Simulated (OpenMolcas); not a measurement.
# SiH3 (silyl radical): a chain of runs

Aim: a single-point energy (UHF/3-21G), then a single-point energy (CASSCF(3,3)/3-21G), then the energy (CASPT2(3,3)/3-21G), then the energy (SC-NEVPT2(3,3)/3-21G), then a single-point energy (MRCI(3,3)/3-21G) of SiH3 (silyl radical). 

The results are computed with OpenMolcas 26.06.

**What is known from experiment.**

The silyl radical is a pyramid of $C_{3v}$ symmetry with three Si–H bonds and an unpaired electron in a silicon orbital of mixed 3s and 3p character; the values below are compiled ones from reference works. The 3p part of that orbital appears in ESR of the radical isolated in krypton, where the $^{29}\mathrm{Si}$ anisotropic coupling constant $B$ has a magnitude of $24$ G [5]. The isotropic $^{1}\mathrm{H}$ coupling of the matrix-trapped radical is $8.1$ G [6]. In krypton the radical rotates, and the observed $g_\perp = 2.005$ and $g_\parallel = 2.007$ [5] are motional averages, not the principal values of a fixed molecule.

The pyramid inverts through a planar form, and its umbrella mode $\nu_2$ ($A_1$) lies at $727.9\ \mathrm{cm^{-1}}$ in the gas [4]. This is an anharmonic interval in a double-well potential, so a harmonic frequency computed at the pyramidal minimum should lie above it.

For the energy of the bonds, the enthalpy of formation of the gas at $298$ K is given as $205.4 \pm 13$ kJ/mol [1] and as $200.4 \pm 2.5$ kJ/mol [2], which agree within their uncertainties. The $\mathrm{H_2Si{-}H}$ dissociation energy is listed as $268$ kJ/mol [3], which is low against the usual value of about $290$ kJ/mol and is doubtful as a benchmark. Adding an electron to the half-filled orbital releases $1.406$ eV, the electron affinity [3].

Sources

[1] a printed reference work, on heats of formation of free radicals
[2] a printed reference work, on enthalpies of formation of free radicals
[3] a printed reference work, on structure and properties of AH3 type molecules
[4] a printed reference work, on vibrational frequencies of pyramidal XH3 molecules
[5] a printed reference work, on ESR of matrix-isolated Group IV hydride radicals
[6] a printed reference work, on EPR hyperfine couplings of small inorganic radicals

This is context; the session makes no direct comparison.

## 1. The structure to begin with

SiH3: 4 atoms, total charge 0, spin state doublet. SMILES: `[SiH3]`. The Si1–H4 distance was set to 2.601 Å, away from the relaxed value. At this shape a bond of the SMILES string is far longer than usual.

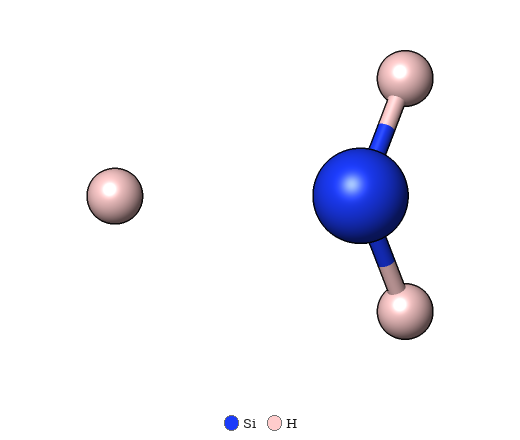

Viewed from a chosen angle; silicon blue, hydrogen pink.

## 2. The energy at UHF/3-21G (run 1)

File step1.input:

```
&GATEWAY
BasLib=$CurrDir
BasisSet
Si.3-21G....
Si1 0.985798 -0.619525 0.477954 angstrom
End of Basis
BasisSet
H.3-21G....
H2 1.251168 0.072675 1.765884 angstrom
H3 0.467978 -1.994275 0.702114 angstrom
H4 -0.628890 0.763250 -1.019990 angstrom
End of Basis
&SEWARD
&SCF
UHF
Spin=2
Scramble=0.25
PrOrbitals=1 1
```

The basis set 3-21G is read from a file made from the Basis Set Exchange's data (not shown).

Command:

```
$ export MOLCAS_MEM=1860
$ pymolcas step1.input > step1.log
```

Log:

```text
--- Start Module: gateway ---
[...]
--- Stop Module: gateway /rc=_RC_ALL_IS_WELL_ ---
--- Start Module: seward ---
[...]
      Basis functions           19
--- Stop Module: seward /rc=_RC_ALL_IS_WELL_ ---
--- Start Module: scf ---
[...]
       Convergence after  26 Iterations
[...]
::    Total SCF energy                               -288.9882034658
[...]
      Total spin, S                                     0.8200928388
[...]
      Total electronic charge=   17.000000
      Total            charge=   -0.000000
[...]
      Dipole Moment (debye):
      Origin of the operator (angstrom)=    0.9251   -0.5968    0.4784
                   X=  3.2867E-01               Y=  5.0766E-02               Z= -3.4064E-01           Total=  4.7606E-01
      Quadrupole Moment (debye*angstrom):
[...]
--- Stop Module: scf /rc=_RC_ALL_IS_WELL_ ---
[...]
```

Run time: 2 s. Hardware: 1 thread of Arm Neoverse V1, shared host; peak memory 0.37 GiB.

## 3. A single-point energy at CASSCF(3,3)/3-21G (run 2)

File step2.inp:

```
&GATEWAY
  BasLib=$CurrDir
  BasisSet
  Si.3-21G....
  Si1 0.985798 -0.619525 0.477954 angstrom
  End of Basis
  BasisSet
  H.3-21G....
  H2 1.251168 0.072675 1.765884 angstrom
  H3 0.467978 -1.994275 0.702114 angstrom
  H4 -0.628890 0.763250 -1.019990 angstrom
  End of Basis

&SEWARD

&RASSCF
  FileOrb=$CurrDir/step1.UnaOrb
  Spin=2
  Nactel=3 0 0
  Inactive=7
  Ras2=3
  OrbListing=Nothing
```

The basis set 3-21G is read from a file made from the Basis Set Exchange's data (not shown).

Command:

```
$ export MOLCAS_MEM=1860
$ pymolcas step2.inp > step2.log
```

Log:

```text
--- Start Module: gateway ---
[...]
--- Stop Module: gateway /rc=_RC_ALL_IS_WELL_ ---
--- Start Module: seward ---
[...]
      Basis functions           19
--- Stop Module: seward /rc=_RC_ALL_IS_WELL_ ---
--- Start Module: rasscf ---
[...]
      Number of active orbitals                  3
[...]
      Spin quantum number                      0.5
[...]
      Active orbitals                            3
[...]
      Number of CSFs                             8
[...]
      Number of root(s) required                 1
[...]
      Convergence after  8 iterations
[...]
      printout of CI-coefficients larger than  0.05 for root  1
      energy=    -289.009603
      conf/sym  111     Coeff  Weight
             1  2u0   0.92910 0.86322
             5  02u   0.15115 0.02285
             7  u02  -0.13767 0.01895
             8  0u2   0.30112 0.09068
      Natural orbitals and occupation numbers for root  1
      sym 1:   1.752048   1.003484   0.244468
      ************************************************************************************************************************
      *                                                    Final results                                                     *
[...]
::    RASSCF root number  1 Total energy:   -289.00960326
[...]
      Total electronic charge=   17.000000
      Total            charge=   -0.000000
[...]
      Dipole Moment (debye):
      Origin of the operator (angstrom)=    0.9251   -0.5968    0.4784
                   X=  4.7625E-01               Y= -2.9658E-01               Z=  2.2561E-01           Total=  6.0471E-01
      Quadrupole Moment (debye*angstrom):
[...]
--- Stop Module: rasscf /rc=_RC_ALL_IS_WELL_ ---
[...]
```

It took 1.8 s on 1 thread of Arm Neoverse V1, shared host; peak memory 0.37 GiB.

## 4. A single-point energy at CASPT2(3,3)/3-21G (run 3)

File step3.inp:

```
>>> EXPORT MOLCAS_PRINT=2

&GATEWAY
  BasLib = $CurrDir
  BasisSet
  Si.3-21G....
  Si1 0.985798 -0.619525 0.477954 angstrom
  End of Basis
  BasisSet
  H.3-21G....
  H2 1.251168 0.072675 1.765884 angstrom
  H3 0.467978 -1.994275 0.702114 angstrom
  H4 -0.628890 0.763250 -1.019990 angstrom
  End of Basis

&SEWARD

&RASSCF
  FileOrb = $CurrDir/step2.RasOrb
  Spin = 2
  Nactel = 3 0 0
  Inactive = 7
  Ras2 = 3
  OrbListing = Nothing

&CASPT2
  Imaginary = 0.1
  Frozen = 5
```

The basis set 3-21G is read from a file made from the Basis Set Exchange's data (not shown).

Command:

```
$ export MOLCAS_MEM=1860
$ pymolcas step3.inp > step3.log
```

Log:

```text
--- Start Module: gateway ---
[...]
--- Stop Module: gateway /rc=_RC_ALL_IS_WELL_ ---
[...]
      Basis functions           19
[...]
--- Start Module: rasscf ---
[...]
      Number of active orbitals                  3
[...]
      Spin quantum number                      0.5
[...]
      Active orbitals                            3
[...]
      Number of CSFs                             8
[...]
      Number of root(s) required                 1
[...]
      Convergence after  4 iterations
[...]
      printout of CI-coefficients larger than  0.05 for root  1
      energy=    -289.009603
      conf/sym  111     Coeff  Weight
             1  2u0   0.92910 0.86322
             5  02u   0.15115 0.02285
             7  u02  -0.13767 0.01895
             8  0u2   0.30112 0.09068
      Natural orbitals and occupation numbers for root  1
      sym 1:   1.752048   1.003484   0.244468
      ************************************************************************************************************************
      *                                                    Final results                                                     *
[...]
::    RASSCF root number  1 Total energy:   -289.00960326
[...]
      Total electronic charge=   17.000000
      Total            charge=   -0.000000
[...]
      Dipole Moment (debye):
      Origin of the operator (angstrom)=    0.9251   -0.5968    0.4784
                   X=  4.7625E-01               Y= -2.9659E-01               Z=  2.2562E-01           Total=  6.0472E-01
      Quadrupole Moment (debye*angstrom):
[...]
--- Stop Module: rasscf /rc=_RC_ALL_IS_WELL_ ---
--- Start Module: caspt2 ---
[...]
 ###    WARNING: User changed nr of frozen orbitals.                         ###
 ###############################################################################
[...]
      E2 (Variational):          -0.0388854719
      Total energy:            -289.0484887329
[...]
      Reference weight:           0.97976
[...]
::    CASPT2 Root  1     Total energy:   -289.04848873
[...]
--- Stop Module: caspt2 /rc=_RC_ALL_IS_WELL_ ---
[...]
```

Run time: 1.8 s. Hardware: 1 thread of Arm Neoverse V1, shared host; peak memory 0.37 GiB.

## 5. The energy at SC-NEVPT2(3,3)/3-21G (run 4)

File step4.input:

```
* H3Si NEVPT2

&GATEWAY
 BasLib=$CurrDir
 BasisSet
 Si.3-21G....
 Si1 0.985798 -0.619525 0.477954 angstrom
 End of Basis
 BasisSet
 H.3-21G....
 H2 1.251168 0.072675 1.765884 angstrom
 H3 0.467978 -1.994275 0.702114 angstrom
 H4 -0.628890 0.763250 -1.019990 angstrom
 End of Basis

&SEWARD

&RASSCF
 FileOrb=$CurrDir/step2.RasOrb
 Spin=2
 Nactel=3 0 0
 Inactive=7
 Ras2=3
 OrbListing=Nothing

&CASPT2
 SC-NEVPT2
 Frozen=5
```

The basis set 3-21G is read from a file made from the Basis Set Exchange's data (not shown).

Command:

```
$ export MOLCAS_MEM=1860
$ pymolcas step4.input > step4.log
```

Log:

```text
--- Start Module: gateway ---
[...]
--- Stop Module: gateway /rc=_RC_ALL_IS_WELL_ ---
[...]
      Basis functions           19
[...]
--- Start Module: rasscf ---
[...]
      Number of active orbitals                  3
[...]
      Spin quantum number                      0.5
[...]
      Active orbitals                            3
[...]
      Number of CSFs                             8
[...]
      Number of root(s) required                 1
[...]
      Convergence after  4 iterations
[...]
      printout of CI-coefficients larger than  0.05 for root  1
      energy=    -289.009603
      conf/sym  111     Coeff  Weight
             1  2u0   0.92910 0.86322
             5  02u   0.15115 0.02285
             7  u02  -0.13767 0.01895
             8  0u2   0.30112 0.09068
      Natural orbitals and occupation numbers for root  1
      sym 1:   1.752048   1.003484   0.244468
      ************************************************************************************************************************
      *                                                    Final results                                                     *
[...]
::    RASSCF root number  1 Total energy:   -289.00960326
[...]
      Total electronic charge=   17.000000
      Total            charge=   -0.000000
[...]
      Dipole Moment (debye):
      Origin of the operator (angstrom)=    0.9251   -0.5968    0.4784
                   X=  4.7625E-01               Y= -2.9659E-01               Z=  2.2562E-01           Total=  6.0472E-01
      Quadrupole Moment (debye*angstrom):
[...]
--- Stop Module: rasscf /rc=_RC_ALL_IS_WELL_ ---
--- Start Module: caspt2 ---
[...]
 ###    WARNING: User changed nr of frozen orbitals.                         ###
 ###############################################################################
[...]
      E2 (Variational):          -0.0383514381
[...]
      E2 (Variational):          -0.0383041023
      Total energy:            -289.0479073633
[...]
      Reference weight:           0.98019
[...]
::    SC-NEVPT2 Root  1     Total energy:   -289.04790736
[...]
--- Stop Module: caspt2 /rc=_RC_ALL_IS_WELL_ ---
[...]
```

It took 1.8 s on 1 thread of Arm Neoverse V1, shared host; peak memory 0.37 GiB.

## 6. The energy at MRCI(3,3)/3-21G (run 5)

File step5.input:

```
* H3Si MRCI
>>> EXPORT MOLCAS_PRINT=2
&GATEWAY
BASLIB
$CurrDir
BASISSET
Si.3-21G....
Si1 0.985798 -0.619525 0.477954 angstrom
End of Basis
BASISSET
H.3-21G....
H2 1.251168 0.072675 1.765884 angstrom
H3 0.467978 -1.994275 0.702114 angstrom
H4 -0.628890 0.763250 -1.019990 angstrom
End of Basis
&SEWARD
&RASSCF
FILEORB
$CurrDir/step2.RasOrb
SPIN
2
NACTEL
3 0 0
INACTIVE
7
RAS2
3
ORBLISTING
Nothing
&MOTRA
LUMORB
FROZEN
5
&GUGA
ELECTRONS
7
SPIN
2
INACTIVE
2
ACTIVE
3
CIALL
1
&MRCI
SDCI
```

The basis set 3-21G is read from a file made from the Basis Set Exchange's data (not shown).

Command:

```
$ export MOLCAS_MEM=1860
$ pymolcas step5.input > step5.log
```

Log:

```text
--- Start Module: gateway ---
[...]
--- Stop Module: gateway /rc=_RC_ALL_IS_WELL_ ---
[...]
      Basis functions           19
[...]
      Number of active orbitals                  3
[...]
      Spin quantum number                      0.5
[...]
      Active orbitals                            3
[...]
      Number of CSFs                             8
[...]
      Number of root(s) required                 1
[...]
      Convergence after  4 iterations
[...]
      printout of CI-coefficients larger than  0.05 for root  1
      energy=    -289.009603
      conf/sym  111     Coeff  Weight
             1  2u0   0.92910 0.86322
             5  02u   0.15115 0.02285
             7  u02  -0.13767 0.01895
             8  0u2   0.30112 0.09068
      Natural orbitals and occupation numbers for root  1
      sym 1:   1.752048   1.003484   0.244468
      ************************************************************************************************************************
      *                                                    Final results                                                     *
[...]
::    RASSCF root number  1 Total energy:   -289.00960326
[...]
      Dipole Moment (debye):
      Origin of the operator (angstrom)=    0.9251   -0.5968    0.4784
                   X=  4.7625E-01               Y= -2.9659E-01               Z=  2.2562E-01           Total=  6.0472E-01
      Quadrupole Moment (debye*angstrom):
[...]
      *** WARNING: Default frozen orbitals is overwritten by user input.
      *** Default values:   2
[...]
--- Start Module: guga ---
[...]
--- Stop Module: guga /rc=_RC_ALL_IS_WELL_ ---
--- Start Module: mrci ---
[...]
       (But an ACPF correction will be computed)
       USE THE DEFAULT ACPF G-VALUE GFAC=  0.28571428571428570
[...]
                      CI ENERGY:  -289.06293557
[...]
                ACPF CORRECTION:    -0.00161553
[...]
      Total electronic charge=   17.000000
      Total            charge=   -0.000000
[...]
     ACPF CORRECTION:     -0.00161553
[...]
  CI State   1     Total energy:   -289.06293557     QDav:     -0.00228948     QACPF:     -0.00161553
[...]
--- Stop Module: mrci /rc=_RC_ALL_IS_WELL_ ---
[...]
```

It took 1.9 s on 1 thread of Arm Neoverse V1, shared host; peak memory 0.37 GiB.

## 7. Summary of results

| quantity | value |
| --- | --- |
| run 1, UHF/3-21G: total energy | -288.98820 Eh |
| run 1, UHF/3-21G: dipole moment | 0.48 D |
| run 1, UHF/3-21G: HOMO energy (highest over α and β) | -8.52 eV |
| run 1, UHF/3-21G: LUMO energy (lowest over α and β) | 0.62 eV |
| run 1, UHF/3-21G: ⟨S²⟩ | 1.493 |
| run 2, CASSCF(3,3)/3-21G: total energy | -289.00960 Eh |
| run 2, CASSCF(3,3)/3-21G: dipole moment (CASSCF density) | 0.60 D |
| run 3, CASPT2(3,3)/3-21G: total energy | -289.04849 Eh |
| run 3, CASPT2(3,3)/3-21G: dipole moment (CASSCF density) | 0.60 D |
| run 4, SC-NEVPT2(3,3)/3-21G: total energy | -289.04791 Eh |
| run 4, SC-NEVPT2(3,3)/3-21G: dipole moment (CASSCF density) | 0.60 D |
| run 5, MRCI(3,3)/3-21G: total energy | -289.06294 Eh |
| run 5, MRCI(3,3)/3-21G: dipole moment (CASSCF density) | 0.60 D |

What this shows: ⟨S²⟩ (run 1, UHF/3-21G) is 1.49 where a pure doublet has 0.75: the reference is spin-contaminated. Mulliken charges (run 5, MRCI(3,3)/3-21G) of the CASSCF density run from -0.16 on H2 to +0.35 on Si1.
